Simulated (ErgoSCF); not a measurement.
**One shape, several levels: Na2 (SMILES [Na][Na])**

Wanted: a comparison of 6 runs (HF/STO-3G, HF/3-21G, HF/def2-SVP, UB3LYP5/Ahlrichs pVDZ, PBE0/def2-SVP, B3LYP/6-31G*) of Na2. 

Program for the calculation: ErgoSCF 3.8.

2 further runs of the same task are left out: 1 that didn't finish, 1 set aside as unsound or not needed.

**Experimental background.**

The values below are for gas-phase disodium and come from reference works.

The adiabatic ionisation energy from ZEKE spectroscopy is 39477.9 ± 1 cm⁻¹ [1]. First ionisation energies of 4.894 ± 0.003 eV [3] and 472 kJ/mol [2] agree with it within their precision. The ZEKE value connects the lowest vibrational levels of molecule and ion. Because the ion has the softer bond, it lies roughly 20 cm⁻¹ below the difference between the two potential minima. A vertical ionisation energy, computed at the neutral geometry, is a different quantity and comes out higher, since the bond lengthens markedly on ionisation.

The equilibrium bond length is 3.0789 Å from UV spectroscopy [6], and another compilation gives 3.08 Å [4]. An old compilation from 1935 has 3.07 Å, from band spectra [5]. These distances refer to the minimum of the potential curve and can be compared directly with an optimised geometry.

The harmonic stretching constant is given as 159.1 cm⁻¹ [4] and, in a 1950 compilation, as 159.23 cm⁻¹ [8]. Both compare with a computed harmonic frequency, not with the observed fundamental.

The spectroscopic dissociation energy from the ground vibrational level, D₀, is 5943 cm⁻¹ [7]. A calculated well depth should exceed it by the zero-point energy, about 80 cm⁻¹. A value of 0.731 eV [4] is lower than this D₀ by about 0.006 eV. The compiled 75 kJ/mol [2] is doubtful as a benchmark, being higher than even the well depth implied by the spectroscopic value.

The average ground-state polarizability is listed as 30 × 10⁻²⁴ cm³ [9]. This is an old value and too low; the usual one is near 40 × 10⁻²⁴ cm³.

Sources

[1] a printed reference work, on ZEKE spectroscopy and molecular ionization potentials
[2] a printed reference work, on bond dissociation and ionization energies of small molecules
[3] a printed reference work, on ionisation energies of gas-phase atoms and small molecules
[4] a printed reference work, on atomic polarizabilities and spectroscopic constants of diatomic molecules
[5] a printed reference work, on interatomic potentials and constants of diatomic molecules
[6] a printed reference work, on gas-phase molecular structures of inorganic molecules
[7] a printed reference work, on spectroscopic constants of ground-state diatomic molecules
[8] a printed reference work, on vibrational spectra and constants of diatomic molecules
[9] a printed reference work, on average electric dipole polarizabilities of molecules

The runs below aren't set against these values.

### 1 The system as given

The species is Na2 (2 atoms), meant as a singlet with charge 0. SMILES: `[Na][Na]`. The shape comes from GFN2-xTB, which is rough for such elements, and wasn't checked as a minimum.

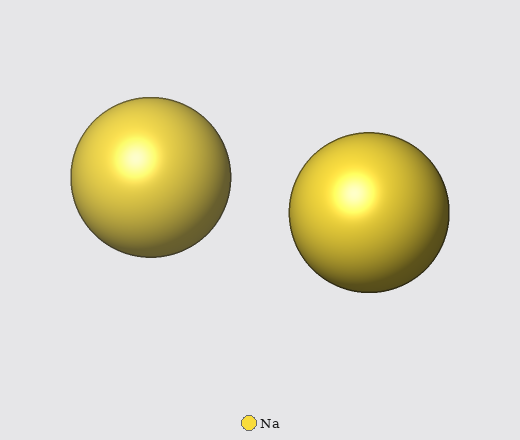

Viewed from a chosen angle; sodium yellow.

### 2 A single-point energy at HF/STO-3G (run 1)

ergo.in

```
# Na2
set_nthreads(1)
basis = "STO-3G"
tmpdir = "."
scf.output_mulliken_pop = 1
scf.max_number_of_iterations = 120
scf.use_diagonalization = 1
molecule_inline Angstrom
Na     0.000000     0.000000     0.000000
Na     0.000000     0.000000     2.736820
EOF
run "HF"
```

The basis set STO-3G is read from a file made from the Basis Set Exchange's data (not shown).

Command:

```
$ ergo < ergo.in
```

Output:

```text
[...]
INSC SCF_general constructor, number of basis functions: 18
[...]
INSC Energy   1 =       -249.97223164777
[...]
INDE E_LUMO =          0.49210699627
[...]
INSC Energy   9 =       -319.36999096561  ( diff     -0.000000000003638 )
[...]
RESC CONVERGED after   9 iterations.
RESC FINAL ENERGY:       -319.36999096561
[...]
INSC SCF: dipole_moment_x [atomic units] =      -0.00000000
INSC SCF: dipole_moment_y [atomic units] =       0.00000000
INSC SCF: dipole_moment_z [atomic units] =       0.00000000
[...]
```

It took 0.58 s on 1 thread of Arm Neoverse V2, shared host; peak memory 0.26 GiB.

### 3 A single-point energy at HF/3-21G (run 2)

mol.xyz

```xyz
2
Na2
Na     0.000000     0.000000     0.000000
Na     0.000000     0.000000     2.736820
```

job.ego

```
# HF on Na2
set_nthreads(1)
molecule "mol.xyz"
tmpdir = "."
scf.output_mulliken_pop = 1
scf.max_number_of_iterations = 120
basis = "3-21G"
scf.use_diagonalization = 1
run "HF"
```

The basis set 3-21G is read from a file made from the Basis Set Exchange's data (not shown).

Command:

```
$ ergo job.ego
```

Output:

```text
[...]
INSC SCF_general constructor, number of basis functions: 26
[...]
INSC Energy   1 =       -186.03530293027
[...]
INDE E_LUMO =          0.00918396064
[...]
INSC Energy  10 =       -321.70322490352  ( diff     -0.000000000004434 )
[...]
RESC CONVERGED after  10 iterations.
RESC FINAL ENERGY:       -321.70322490352
[...]
INSC SCF: dipole_moment_x [atomic units] =       0.00000000
INSC SCF: dipole_moment_y [atomic units] =       0.00000000
INSC SCF: dipole_moment_z [atomic units] =      -0.00000000
[...]
```

It took 0.64 s on 1 thread of Arm Neoverse V2, shared host; peak memory 0.26 GiB.

Runs 3 to 5 aren't shown in full; the table further down has their settings and results.

### 4 A single-point energy at B3LYP/6-31G(d) (spherical functions) (run 6)

run.inp

```
# B3LYP-G on Na2
set_nthreads(1)
molecule_inline
Na   0.00000000   0.00000000   0.00000000
Na   0.00000000   0.00000000   5.17184025
EOF
XC.radint = 1e-11
tmpdir = "."
scf.max_number_of_iterations = 120
XC.sparse_mode = 0
scf.output_mulliken_pop = 1
basis = "6-31G*"
scf.use_diagonalization = 1
XC.angint = 41
run "B3LYP-G"
```

The basis set 6-31G* is read from a file made from the Basis Set Exchange's data (not shown).

Command:

```
$ ergo run.inp
```

Output:

```text
[...]
INDF Weighted mixed functional:
[...]
INSC Energy   1 =       -152.93506865240
[...]
INDE E_LUMO =         -0.05166288359
[...]
INSC Energy   9 =       -324.58471276275  ( diff     -0.000000000003581 )
[...]
RESC CONVERGED after   9 iterations.
RESC FINAL ENERGY:       -324.58471276275
[...]
INSC SCF: dipole_moment_x [atomic units] =      -0.00000000
INSC SCF: dipole_moment_y [atomic units] =       0.00000000
INSC SCF: dipole_moment_z [atomic units] =       0.00000000
[...]
```

It took 2.5 s on 1 thread of Arm Neoverse V2, shared host; peak memory 0.26 GiB.

### 5 Overview of the runs

| run | level | solver | iteration cap | energy (Eh) | dipole moment (D) | wall time |
| --- | --- | --- | --- | --- | --- | --- |
| 1 | HF/STO-3G | diagonalisation | 120 | -319.369991 | 0.00 | 0.58 s |
| 2 | HF/3-21G | diagonalisation | 120 | -321.703225 | 0.00 | 0.64 s |
| 3 | HF/def2-SVP | diagonalisation | 120 | -323.578715 | 0.00 | 1.2 s |
| 4 | UB3LYP5/Ahlrichs pVDZ | purification | 100 | -324.395699 | 0.00 | 1.5 s |
| 5 | PBE0/def2-SVP | diagonalisation | 120 | -324.252863 | 0.00 | 1.6 s |
| 6 | B3LYP/6-31G* (spherical functions) | diagonalisation | 120 | -324.584713 | 0.00 | 2.5 s |

### 6 Results

| quantity | value |
| --- | --- |
| run 6: total energy | -324.58471 Eh |
| run 6: dipole moment | 0.00 D |

**Reading.** Totals of different functionals can't be ranked against each other. In run 1 the basis is minimal, so the values are rough. All runs together took 8 s, the longest 2.5 s.
